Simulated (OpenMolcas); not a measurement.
**A workflow on SiH (SMILES [SiH])**

Wanted: the energy (UHF/6-311G), then the energy (CASSCF(3,3)/6-311G), then a single-point energy (CASPT2(3,3)/6-311G), then a single-point energy (SC-NEVPT2(3,3)/6-311G), then a single-point energy (MRCI(3,3)/6-311G) of SiH. 

Program for the calculation: OpenMolcas 26.06.

2 further runs of the same task are left out: 1 that didn't finish, 1 set aside as unsound or not needed.

**What is known from experiment.**

Silylidyne, SiH: measured properties of the free radical

All values refer to the gas-phase diatomic molecule and, apart from the plasma measurement, describe its ground state. All are taken from reference works.

Electronic spectroscopy gives the rotational constant of the X ²Π state, B_e = 7.500 cm⁻¹ [5]. For ²⁸SiH this constant corresponds to the compiled bond lengths, which are 1.520 Å [2] and 1.521 Å [3].

For the vibration, molecular spectroscopy gives a harmonic wavenumber ω_e of 2045 cm⁻¹ for ²⁸SiH [4], while another compilation has 2041.8 cm⁻¹ [2]. Both are harmonic constants, so they compare directly with a calculated harmonic frequency and not with an anharmonic fundamental.

Laser-induced fluorescence detects the radical in silane or disilane plasmas, where it is excited from X ²Π to A ²Δ at 413 nm [6]. This corresponds to a photon energy of about 3.0 eV.

The compiled dissociation energy D₀ is 3.06 eV [4]. It is counted from the lowest vibrational level, so a well depth calculated without zero-point energy should be larger by roughly 0.13 eV, which far exceeds the last digit quoted.

Compiled thermochemical data give an enthalpy of formation from the elements of 376.6 ± 8.4 kJ/mol at 298 K [1]. That uncertainty, nearly 0.1 eV, limits how closely the value can test a calculated energy.

Sources

[1] a printed reference work, on enthalpies of formation of free radicals
[2] a printed reference work, on ab initio calculations of small molecule properties
[3] a printed reference work, on bond force constants and lengths of diatomic molecules
[4] a printed reference work, on spectroscopic constants of diatomic molecules
[5] a printed reference work, on spectroscopic constants of diatomic molecules
[6] a printed reference work, on laser-induced fluorescence detection of plasma species

The runs below aren't set against these values.

### 1 Starting point

SiH: 2 atoms, total charge 0, spin state doublet. As SMILES, `[SiH]`. The Si1–H2 distance was set to 3.829 Å, away from the relaxed value.

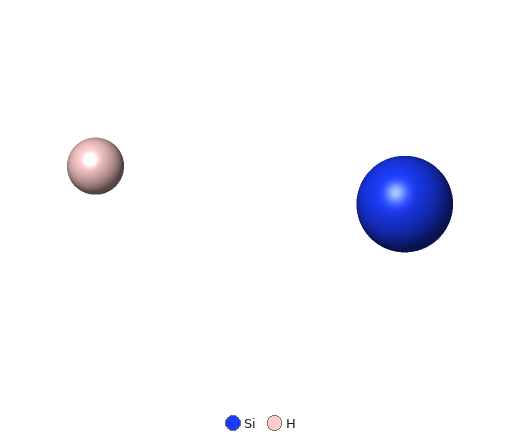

The structure, seen from a chosen angle (silicon blue, hydrogen pink).

### 2 The energy at UHF/6-311G (run 1)

step1.inp reads:

```
* HSi Hartree-Fock

&gateway
 baslib = $CurrDir
 basisset
 Si.6-311G....
 Si1 0.000000 0.000000 -2.305160 angstrom
 End of Basis
 basisset
 H.6-311G....
 H2 0.000000 0.000000 1.524140 angstrom
 End of Basis

&seward

&scf
 uhf
 spin = 2
 scramble = 0.25
 prorbitals = 1 1
```

The basis set 6-311G is read from a file made from the Basis Set Exchange's data (not shown).

Run with:

```sh
$ export MOLCAS_MEM=1860
$ pymolcas step1.inp > step1.log
```

The log of the run:

```text
--- Start Module: gateway ---
[...]
--- Stop Module: gateway /rc=_RC_ALL_IS_WELL_ ---
--- Start Module: seward ---
[...]
      Basis functions           24
--- Stop Module: seward /rc=_RC_ALL_IS_WELL_ ---
--- Start Module: scf ---
[...]
       Convergence after  29 Iterations
[...]
::    Total SCF energy                               -289.3479158186
[...]
      Total spin, S                                     0.9097844844
[...]
      Total electronic charge=   15.000000
      Total            charge=   -0.000000
[...]
      Dipole Moment (debye):
      Origin of the operator (angstrom)=    0.0000    0.0000   -2.1720
                   X=  1.4345E-06               Y= -1.3208E-05               Z= -5.4161E-02           Total=  5.4161E-02
      Quadrupole Moment (debye*angstrom):
[...]
--- Stop Module: scf /rc=_RC_ALL_IS_WELL_ ---
[...]
```

Run time: 2.1 s. Hardware: 1 thread of Intel Xeon Platinum 8488C (Sapphire Rapids), shared host; peak memory 0.37 GiB.

### 3 The energy at CASSCF(3,3)/6-311G (run 2)

step2.inp reads:

```
* HSi CASSCF
>>> EXPORT MOLCAS_PRINT=2

&GATEWAY
 BasLib=$CurrDir
 BasisSet
 Si.6-311G....
 Si1 0.000000 0.000000 -2.305160 angstrom
 End of Basis
 BasisSet
 H.6-311G....
 H2 0.000000 0.000000 1.524140 angstrom
 End of Basis

&SEWARD

&RASSCF
 FileOrb=$CurrDir/step1.UnaOrb
 Spin=2
 Nactel=3 0 0
 Inactive=6
 Ras2=3
 OrbListing=Nothing
```

The basis set 6-311G is read from a file made from the Basis Set Exchange's data (not shown).

Run with:

```sh
$ export MOLCAS_MEM=1860
$ pymolcas step2.inp > step2.log
```

The log of the run:

```text
--- Start Module: gateway ---
[...]
--- Stop Module: gateway /rc=_RC_ALL_IS_WELL_ ---
--- Start Module: seward ---
[...]
      Basis functions           24
--- Stop Module: seward /rc=_RC_ALL_IS_WELL_ ---
--- Start Module: rasscf ---
[...]
      Number of active orbitals                  3
[...]
      Spin quantum number                      0.5
[...]
      Active orbitals                            3
[...]
      Number of CSFs                             8
[...]
      Number of root(s) required                 1
[...]
      Convergence after  7 iterations
[...]
      printout of CI-coefficients larger than  0.05 for root  1
      energy=    -289.348640
      conf/sym  111     Coeff  Weight
             1  2u0  -0.69465 0.48254
             4  udu  -0.40180 0.16144
             6  uud  -0.23198 0.05381
             8  0u2  -0.54972 0.30220
      Natural orbitals and occupation numbers for root  1
      sym 1:   1.180348   1.000000   0.819652
      ************************************************************************************************************************
      *                                                    Final results                                                     *
[...]
::    RASSCF root number  1 Total energy:   -289.34864030
[...]
      Total electronic charge=   15.000000
      Total            charge=   -0.000000
[...]
      Dipole Moment (debye):
      Origin of the operator (angstrom)=    0.0000    0.0000   -2.1720
                   X= -5.3116E-05               Y= -1.6160E-05               Z= -1.3864E-01           Total=  1.3864E-01
      Quadrupole Moment (debye*angstrom):
[...]
--- Stop Module: rasscf /rc=_RC_ALL_IS_WELL_ ---
[...]
```

It took 1.8 s on 1 thread of Intel Xeon Platinum 8488C (Sapphire Rapids), shared host; peak memory 0.37 GiB.

### 4 The energy at CASPT2(3,3)/6-311G (run 3)

step3.inp reads:

```
* HSi CASPT2

&GATEWAY
  BASLIB=$CurrDir
  BASISSET
  Si.6-311G....
  Si1 0.000000 0.000000 -2.305160 angstrom
  End of Basis
  BASISSET
  H.6-311G....
  H2 0.000000 0.000000 1.524140 angstrom
  End of Basis

&SEWARD

&RASSCF
  FILEORB=$CurrDir/step2.RasOrb
  SPIN=2
  NACTEL=3 0 0
  INACTIVE=6
  RAS2=3
  ORBLISTING=Nothing

&CASPT2
  IMAGINARY=0.1
  FROZEN=5
```

The basis set 6-311G is read from a file made from the Basis Set Exchange's data (not shown).

Run with:

```sh
$ export MOLCAS_MEM=1860
$ pymolcas step3.inp > step3.log
```

The log of the run:

```text
--- Start Module: gateway ---
[...]
--- Stop Module: gateway /rc=_RC_ALL_IS_WELL_ ---
[...]
      Basis functions           24
[...]
--- Start Module: rasscf ---
[...]
      Number of active orbitals                  3
[...]
      Spin quantum number                      0.5
[...]
      Active orbitals                            3
[...]
      Number of CSFs                             8
[...]
      Number of root(s) required                 1
[...]
      Convergence after  4 iterations
[...]
      printout of CI-coefficients larger than  0.05 for root  1
      energy=    -289.348640
      conf/sym  111     Coeff  Weight
             1  2u0  -0.69465 0.48254
             4  udu  -0.40180 0.16145
             6  uud  -0.23198 0.05382
             8  0u2  -0.54972 0.30220
      Natural orbitals and occupation numbers for root  1
      sym 1:   1.180348   1.000000   0.819652
      ************************************************************************************************************************
      *                                                    Final results                                                     *
[...]
::    RASSCF root number  1 Total energy:   -289.34864030
[...]
      Total electronic charge=   15.000000
      Total            charge=   -0.000000
[...]
      Dipole Moment (debye):
      Origin of the operator (angstrom)=    0.0000    0.0000   -2.1720
                   X= -5.3099E-05               Y= -1.6346E-05               Z= -1.3867E-01           Total=  1.3867E-01
      Quadrupole Moment (debye*angstrom):
[...]
--- Stop Module: rasscf /rc=_RC_ALL_IS_WELL_ ---
--- Start Module: caspt2 ---
[...]
      E2 (Variational):          -0.0171372635
      Total energy:            -289.3657775659
[...]
      Reference weight:           0.98885
[...]
::    CASPT2 Root  1     Total energy:   -289.36577757
[...]
```

Wall time 1.8 s (1 thread of Intel Xeon Platinum 8488C (Sapphire Rapids), shared host); peak memory 0.37 GiB.

### 5 A single-point energy at SC-NEVPT2(3,3)/6-311G (run 4)

step4.inp reads:

```
&gateway
baslib = $CurrDir
basisset
Si.6-311G....
Si1 0.000000 0.000000 -2.305160 angstrom
End of Basis
basisset
H.6-311G....
H2 0.000000 0.000000 1.524140 angstrom
End of Basis
&seward
&rasscf
fileorb = $CurrDir/step2.RasOrb
spin = 2
nactel = 3 0 0
inactive = 6
ras2 = 3
orblisting = Nothing
&caspt2
sc-nevpt2
frozen = 5
```

The basis set 6-311G is read from a file made from the Basis Set Exchange's data (not shown).

Run with:

```sh
$ export MOLCAS_MEM=1860
$ pymolcas step4.inp > step4.log
```

The log of the run:

```text
--- Start Module: gateway ---
[...]
--- Stop Module: gateway /rc=_RC_ALL_IS_WELL_ ---
[...]
      Basis functions           24
[...]
--- Start Module: rasscf ---
[...]
      Number of active orbitals                  3
[...]
      Spin quantum number                      0.5
[...]
      Active orbitals                            3
[...]
      Number of CSFs                             8
[...]
      Number of root(s) required                 1
[...]
      Convergence after  4 iterations
[...]
      printout of CI-coefficients larger than  0.05 for root  1
      energy=    -289.348640
      conf/sym  111     Coeff  Weight
             1  2u0  -0.69465 0.48254
             4  udu  -0.40180 0.16145
             6  uud  -0.23198 0.05382
             8  0u2  -0.54972 0.30220
      Natural orbitals and occupation numbers for root  1
      sym 1:   1.180348   1.000000   0.819652
      ************************************************************************************************************************
      *                                                    Final results                                                     *
[...]
::    RASSCF root number  1 Total energy:   -289.34864030
[...]
      Total electronic charge=   15.000000
      Total            charge=   -0.000000
[...]
      Dipole Moment (debye):
      Origin of the operator (angstrom)=    0.0000    0.0000   -2.1720
                   X= -5.3099E-05               Y= -1.6346E-05               Z= -1.3867E-01           Total=  1.3867E-01
      Quadrupole Moment (debye*angstrom):
[...]
--- Stop Module: rasscf /rc=_RC_ALL_IS_WELL_ ---
[...]
      E2 (Variational):          -0.0166361136
[...]
      E2 (Variational):          -0.0166337225
      Total energy:            -289.3652740249
[...]
      Reference weight:           0.98952
[...]
::    SC-NEVPT2 Root  1     Total energy:   -289.36527402
[...]
```

It took 1.8 s on 1 thread of Intel Xeon Platinum 8488C (Sapphire Rapids), shared host; peak memory 0.37 GiB.

### 6 The energy at MRCI(3,3)/6-311G (run 5)

step5.inp reads:

```
&GATEWAY
  BasLib
  $CurrDir
  BasisSet
  Si.6-311G....
  Si1 0.000000 0.000000 -2.305160 angstrom
  End of Basis
  BasisSet
  H.6-311G....
  H2 0.000000 0.000000 1.524140 angstrom
  End of Basis

&SEWARD

&RASSCF
  FileOrb
  $CurrDir/step2.RasOrb
  Spin
  2
  Nactel
  3 0 0
  Inactive
  6
  Ras2
  3
  OrbListing
  Nothing

&MOTRA
  LumOrb
  Frozen
  5

&GUGA
  Electrons
  5
  Spin
  2
  Inactive
  1
  Active
  3
  CIAll
  1

&MRCI
  SDCI
```

The basis set 6-311G is read from a file made from the Basis Set Exchange's data (not shown).

Run with:

```sh
$ export MOLCAS_MEM=1860
$ pymolcas step5.inp > step5.log
```

The log of the run:

```text
--- Start Module: gateway ---
[...]
      Basis functions           24
[...]
      Number of active orbitals                  3
[...]
      Spin quantum number                      0.5
[...]
      Active orbitals                            3
[...]
      Number of CSFs                             8
[...]
      Number of root(s) required                 1
[...]
      Convergence after  4 iterations
[...]
      printout of CI-coefficients larger than  0.05 for root  1
      energy=    -289.348640
      conf/sym  111     Coeff  Weight
             1  2u0  -0.69465 0.48254
             4  udu  -0.40180 0.16145
             6  uud  -0.23198 0.05382
             8  0u2  -0.54972 0.30220
      Natural orbitals and occupation numbers for root  1
      sym 1:   1.180348   1.000000   0.819652
      ************************************************************************************************************************
      *                                                    Final results                                                     *
[...]
::    RASSCF root number  1 Total energy:   -289.34864030
[...]
      Dipole Moment (debye):
      Origin of the operator (angstrom)=    0.0000    0.0000   -2.1720
                   X= -5.3099E-05               Y= -1.6346E-05               Z= -1.3867E-01           Total=  1.3867E-01
      Quadrupole Moment (debye*angstrom):
[...]
--- Start Module: guga ---
[...]
       (But an ACPF correction will be computed)
       USE THE DEFAULT ACPF G-VALUE GFAC=  0.40000000000000002
[...]
                      CI ENERGY:  -289.37463194
[...]
                ACPF CORRECTION:    -0.00045516
[...]
      Total electronic charge=   15.000000
      Total            charge=   -0.000000
[...]
     ACPF CORRECTION:     -0.00045516
[...]
  CI State   1     Total energy:   -289.37463194     QDav:     -0.00076755     QACPF:     -0.00045516
[...]
```

Run time: 1.9 s. Hardware: 1 thread of Intel Xeon Platinum 8488C (Sapphire Rapids), shared host; peak memory 0.37 GiB.

### 7 Results

```
                                                    quantity          value
                             run 1, UHF/6-311G: total energy  -289.34792 Eh
                            run 1, UHF/6-311G: dipole moment         0.05 D
       run 1, UHF/6-311G: HOMO energy (highest over α and β)       -8.08 eV
        run 1, UHF/6-311G: LUMO energy (lowest over α and β)       -0.33 eV
                                     run 1, UHF/6-311G: ⟨S²⟩          1.737
                     run 2, CASSCF(3,3)/6-311G: total energy  -289.34864 Eh
   run 2, CASSCF(3,3)/6-311G: dipole moment (CASSCF density)         0.14 D
                     run 3, CASPT2(3,3)/6-311G: total energy  -289.36578 Eh
   run 3, CASPT2(3,3)/6-311G: dipole moment (CASSCF density)         0.14 D
                  run 4, SC-NEVPT2(3,3)/6-311G: total energy  -289.36527 Eh
run 4, SC-NEVPT2(3,3)/6-311G: dipole moment (CASSCF density)         0.14 D
                       run 5, MRCI(3,3)/6-311G: total energy  -289.37463 Eh
     run 5, MRCI(3,3)/6-311G: dipole moment (CASSCF density)         0.14 D
```

What this shows: ⟨S²⟩ (run 1, UHF/6-311G) is 1.74 where a pure doublet has 0.75: the reference is spin-contaminated.
